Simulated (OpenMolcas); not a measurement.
# One shape, several levels: doublet [Li2]+

We compute a comparison of 5 runs (UB3LYP/6-31G*, UM06-2X/aug-cc-pVTZ, UPBE0/aug-cc-pVTZ, USVWN5/aug-cc-pVTZ, ROCCSD(T)/aug-cc-pVTZ) of doublet [Li2]+. 

The calculation is run with OpenMolcas 26.06.

**Experimental background.**

Li₂ (dilithium), free molecule: measured properties

In its X ¹Σg⁺ ground state, gas-phase Li₂ is held together by a single long, weak σ bond formed mainly from the two 2s electrons, and the values that follow, all from reference works, describe that bond and the response of its electrons.

The equilibrium bond length is given as 2.673 Å [10], 2.672 Å [7] and 2.67 Å [9], from spectroscopy. The rotational constant Bₑ is 0.6726 cm⁻¹ [10] or 0.672 cm⁻¹ [9], and a further work gives B as 0.67 cm⁻¹ [11]. Taken with the bond length, these constants correspond to ⁷Li₂; for ⁶Li₂ the same bond length would give a Bₑ about 17% larger.

The harmonic stretching wavenumber is 351.4 cm⁻¹ [9] or, rounded, 351 cm⁻¹ [8]. The 351.3 cm⁻¹ given for the Li–Li stretch [7] is also the harmonic constant, not the observed fundamental, and matches these. The harmonic constant is the one to set beside a calculated harmonic frequency, with the mass of ⁷Li used for both atoms.

The weakness of the bond shows in its dissociation energy. Spectroscopic data give D₀, counted from the ground vibrational level, as 8342 cm⁻¹ [5], or about 100 kJ/mol. Another compiled value is 101.0 ± 1.2 kJ/mol [6], and a third, 105 kJ/mol [4], is somewhat above the usual D₀. For comparison with calculation, D₀ is the best defined of the three, but it already includes the zero-point energy: the depth of the potential well, Dₑ, is larger by about 2 kJ/mol.

Removing one electron from the dimer takes 5.1127 ± 0.0003 eV [2], in agreement with a compiled 5.11 eV [1]. A lower figure of 4.96 eV [3] is an old value, about 0.15 eV below the other two, and is not a sound reference.

The diffuse bonding electrons also make the molecule highly polarizable. The average static dipole polarizability is 34 × 10⁻²⁴ cm³ [12], an older value, to be compared with one third of the trace of the calculated tensor.

Sources

[1] a printed reference work, on ionic radii, ionisation potentials and electron affinities
[2] a printed reference work, on gas-phase ionization energies and ion heats of formation
[3] a printed reference work, on Hartree-Fock wave functions of diatomic molecules
[4] a printed reference work, on bond dissociation and ionization energies of small molecules
[5] a printed reference work, on spectroscopic constants of ground-state diatomic molecules
[6] a printed reference work, on dissociation energies of small intermetallic molecules
[7] a printed reference work, on molecular spectroscopy data for small molecules
[8] a printed reference work, on vibrational spectra of diatomic molecules
[9] a printed reference work, on molecular orbitals and spectroscopic parameters of dimers
[10] a printed reference work, on spectroscopic constants of diatomic molecules
[11] a printed reference work, on rotational energy levels and spectroscopy of linear molecules
[12] a printed reference work, on average electric dipole polarizabilities of molecules

The runs below aren't set against these values.

**1. The structure to begin with**

[Li2]+ has 2 atoms, charge +1, and is taken as a doublet. SMILES of the parent species: `[Li][Li]`. The bond length is the one measured for the parent species. That shape belongs to the parent species and isn't relaxed for this state.

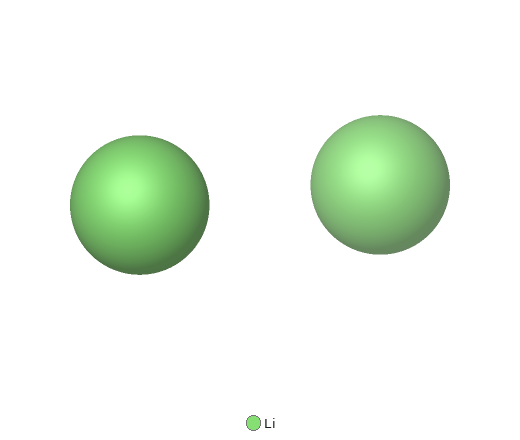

The structure, seen from a chosen angle (lithium green).

**2. A single-point energy at UB3LYP/6-31G(d) (spherical functions) (run 1)**

File calc.input:

```
&GATEWAY
 BasLib=$CurrDir
 Coord
 2
 angstrom
 Li       0.000000       0.000000       0.000000
 Li       0.000000       0.000000       2.672900
 Basis=6-31Gs
 Group=NoSym

&SEWARD
 GridInput
 Grid=UltraFine
 End of Grid

&SCF
 UHF
 Charge=1
 Spin=2
 KSDFT=B3LYP
 Thresholds=1e-10 1e-07 1e-07 1e-05
 PrOrbitals=1
```

The basis set 6-31G* is read from a file made from the Basis Set Exchange's data (not shown).

Command:

```
$ export MOLCAS_MEM=1860
$ pymolcas calc.input > calc.log
```

The program printed:

```text
--- Start Module: gateway ---

                                              &GATEWAY

                       available to each process: 1.9 GB of memory, 1 thread

 Basis Set     1 Label: LI.6-31GS
 Basis set is read from library:.
 basistype.tbl is not found

++    Symmetry information:
      ---------------------

                    Character Table for C1

                             E
                    a        1  x, y, xy, Rz, z, xz, Ry, yz, Rx, I
--

++    Basis set information:
      ----------------------

      Basis set label: LI.6-31GS.........

      Electronic valence basis set:
      ------------------
      Associated Effective Charge   3.000000 au
      Associated Actual Charge      3.000000 au
      Nuclear Model: Point charge

      Shell  nPrim  nBasis  Cartesian Spherical Contaminant
         s      10       3        X
         p       4       2        X
         d       1       1                 X
--

++    Molecular structure info:
      -------------------------

                    ************************************************
[... 57 lines left out ...]
      Nuclear repulsion energy =    1.78180811
[... 62 lines left out ...]
++ Convergence information
                               UHF B3LYP      iterations: Energy and convergence statistics
[... 20 lines left out ...]
       Convergence after  11 Iterations
[... 3 lines left out ...]
 *                                             SCF/KS-DFT Program, Final results                                             *
 *                                                       Final Results                                                       *
[... 97 lines left out ...]
      Title: Natural orbitals
[... 21 lines left out ...]
[... 27 lines of this table left out ...]
       28 LI2    3d2+      -0.0000   -0.0000   -0.6811    0.0000   -0.7364    0.0000    0.0000    0.0000
--

++    Molecular properties:
      ---------------------

      Charge (e):
                      =    1.0000
      Dipole Moment (debye):
      Origin of the operator (angstrom)=    0.0000    0.0000    1.3364
                   X= -6.7844E-16               Y=  3.2824E-16               Z= -2.7090E-14           Total=  2.7101E-14
      Center of Charge (angstrom)
                     X=   -0.00000000               Y=    0.00000000               Z=    1.33645000
      Quadrupole Moment (debye*angstrom):
      Origin of the operator (angstrom)=    0.0000    0.0000    1.3364
                  XX= -5.5991E+00              XY= -9.2028E-17              XZ= -7.9077E-16              YY= -5.5991E+00
                  YZ=  3.6503E-16              ZZ=  1.2262E+01
      In traceless form (debye*angstrom)
                  XX= -8.9307E+00              XY= -1.3804E-16              XZ= -1.1862E-15              YY= -8.9307E+00
                  YZ=  5.4754E-16              ZZ=  1.7861E+01
--

--- Stop Module: scf /rc=_RC_ALL_IS_WELL_ ---
--- Module scf spent 2 seconds ---

.##################.
.# Happy landing! #.
.##################.

    Timing: Wall=3.01 User=2.44 System=0.49
```

Wall time 3.3 s (1 thread of Intel Xeon 6975P-C (Granite Rapids), shared host); peak memory 0.37 GiB.

**3. A single-point energy at UM06-2X/aug-cc-pVTZ (run 2)**

File geom.xyz:

```xyz
2

Li     0.000000     0.000000     0.000000
Li     0.000000     0.000000     2.672900
```

File job.inp:

```
&GATEWAY
  BasLib=$CurrDir
  Coord=geom.xyz
  Basis=aug-cc-pVTZ
  Group=NoSym

&SEWARD
  GridInput
  Grid=UltraFine
  End of Grid

&SCF
  UHF
  Charge=1
  Spin=2
  KSDFT=M062X
  Thresholds=1e-10 1e-07 1e-07 1e-05
  PrOrbitals=1 2
```

The basis set aug-cc-pVTZ is read from a file made from the Basis Set Exchange's data (not shown).

Command:

```
$ export MOLCAS_MEM=1860
$ pymolcas job.inp > job.log
```

The program printed (excerpt; [...] marks lines left out):

```text
--- Start Module: gateway ---
[...]
       Convergence after  14 Iterations
[...]
      Dipole Moment (debye):
      Origin of the operator (angstrom)=    0.0000    0.0000    1.3364
                   X=  1.2560E-15               Y= -1.6821E-15               Z=  1.7925E-12           Total=  1.7925E-12
      Center of Charge (angstrom)
[...]
--- Stop Module: scf /rc=_RC_ALL_IS_WELL_ ---
[...]
```

Wall time 19 s (1 thread of Intel Xeon 6975P-C (Granite Rapids), shared host); peak memory 0.51 GiB.

**4. The energy at UPBE0/aug-cc-pVTZ (run 3)**

File job.input:

```
* Li2 Kohn-Sham DFT
&GATEWAY
BasLib=$CurrDir
Coord
2
bohr
Li     0.00000000     0.00000000     0.00000000
Li     0.00000000     0.00000000     5.05104896
Basis=aug-cc-pVTZ
Group=NoSym
&SEWARD
GridInput
Grid=UltraFine
End of Grid
&SCF
UHF
Charge=1
Spin=2
KSDFT=PBE0
Thresholds=1e-10 1e-07 1e-07 1e-05
PrOrbitals=1
```

The basis set aug-cc-pVTZ is read from a file made from the Basis Set Exchange's data (not shown).

Command:

```
$ export MOLCAS_MEM=1860
$ pymolcas job.input > job.log
```

The program printed (excerpt; [...] marks lines left out):

```text
--- Start Module: gateway ---
[...]
       Convergence after  11 Iterations
[...]
      Dipole Moment (debye):
      Origin of the operator (angstrom)=    0.0000    0.0000    1.3364
                   X= -7.2803E-16               Y=  8.4328E-16               Z= -3.9507E-13           Total=  3.9507E-13
      Center of Charge (angstrom)
[...]
--- Stop Module: scf /rc=_RC_ALL_IS_WELL_ ---
[...]
```

Wall time 11 s (1 thread of Intel Xeon 6975P-C (Granite Rapids), shared host); peak memory 0.5 GiB.

Run 4 isn't shown in full; the table further down has it.

**5. A single-point energy at ROCCSD(T)/aug-cc-pVTZ (run 5)**

File mol.inp:

```
>>> EXPORT MOLCAS_PRINT=2

&gateway
  baslib = $CurrDir
  coord
  2
  angstrom
  Li       0.000000       0.000000       0.000000
  Li       0.000000       0.000000       2.672900
  basis = aug-cc-pVTZ
  group = NoSym

&seward

&scf
  uhf
  charge = 1
  spin = 2
  thresholds = 1e-10 1e-07 1e-07 1e-05
  prorbitals = 1 2

&rasscf
  fileorb = $Project.UnaOrb
  spin = 2
  nactel = 1 0 0
  inactive = 2
  ras2 = 1
  outorbitals = Canonical
  orblisting = NoCore

&motra
  jobiph
  frozen = 0

&ccsdt
  cct
  triples = 3
  iterations = 80
  accuracy = 1e-08
  extrapolation = 5 4
```

The basis set aug-cc-pVTZ is read from a file made from the Basis Set Exchange's data (not shown).

Command:

```
$ export MOLCAS_MEM=1860
$ pymolcas mol.inp > mol.log
```

The program printed (excerpt; [...] marks lines left out):

```text
--- Start Module: gateway ---
[...]
      *** WARNING: Default frozen orbitals is overwritten by user input.
[... 123 lines left out ...]
  Final Work space requirements    :               578248
[...]
 METHOD                       : CCSD+T(CCSD)+<T3(1)WT1>+<T3(1)UT2> = CCSD(T)
[...]
       CCSD     =       -14.7399661130950
[...]
--- Stop Module: ccsdt /rc=_RC_ALL_IS_WELL_ ---
[...]
```

It took 9.6 s on 1 thread of Intel Xeon 6975P-C (Granite Rapids), shared host; peak memory 0.5 GiB.

**6. All runs side by side**

```
run                                level  integration grid  frozen core orbitals  cc max iter  energy (Eh)  HOMO energy (eV)  LUMO energy (eV)   ⟨S²⟩  wall time
  1  UB3LYP/6-31G* (spherical functions)         UltraFine                     –            –   -14.817746             -9.54             -6.77  0.750      3.3 s
  2                  UM06-2X/aug-cc-pVTZ         UltraFine                     –            –   -14.800306            -10.20             -4.32  0.750       19 s
  3                    UPBE0/aug-cc-pVTZ         UltraFine                     –            –   -14.772821             -9.72             -5.62  0.750       11 s
  4                   USVWN5/aug-cc-pVTZ         UltraFine                     –            –   -14.529012             -8.83             -7.25  0.750      8.4 s
  5                ROCCSD(T)/aug-cc-pVTZ                 –                     0           80   -14.739993                 –                 –      –      9.6 s
```

**7. Results**

| quantity | value |
| --- | --- |
| run 5: total energy | -14.73999 Eh |
| run 5: (T) correction | -0.03 mEh |

In words: Totals of different functionals can't be ranked against each other. All runs together took 51 s, the longest 19 s.
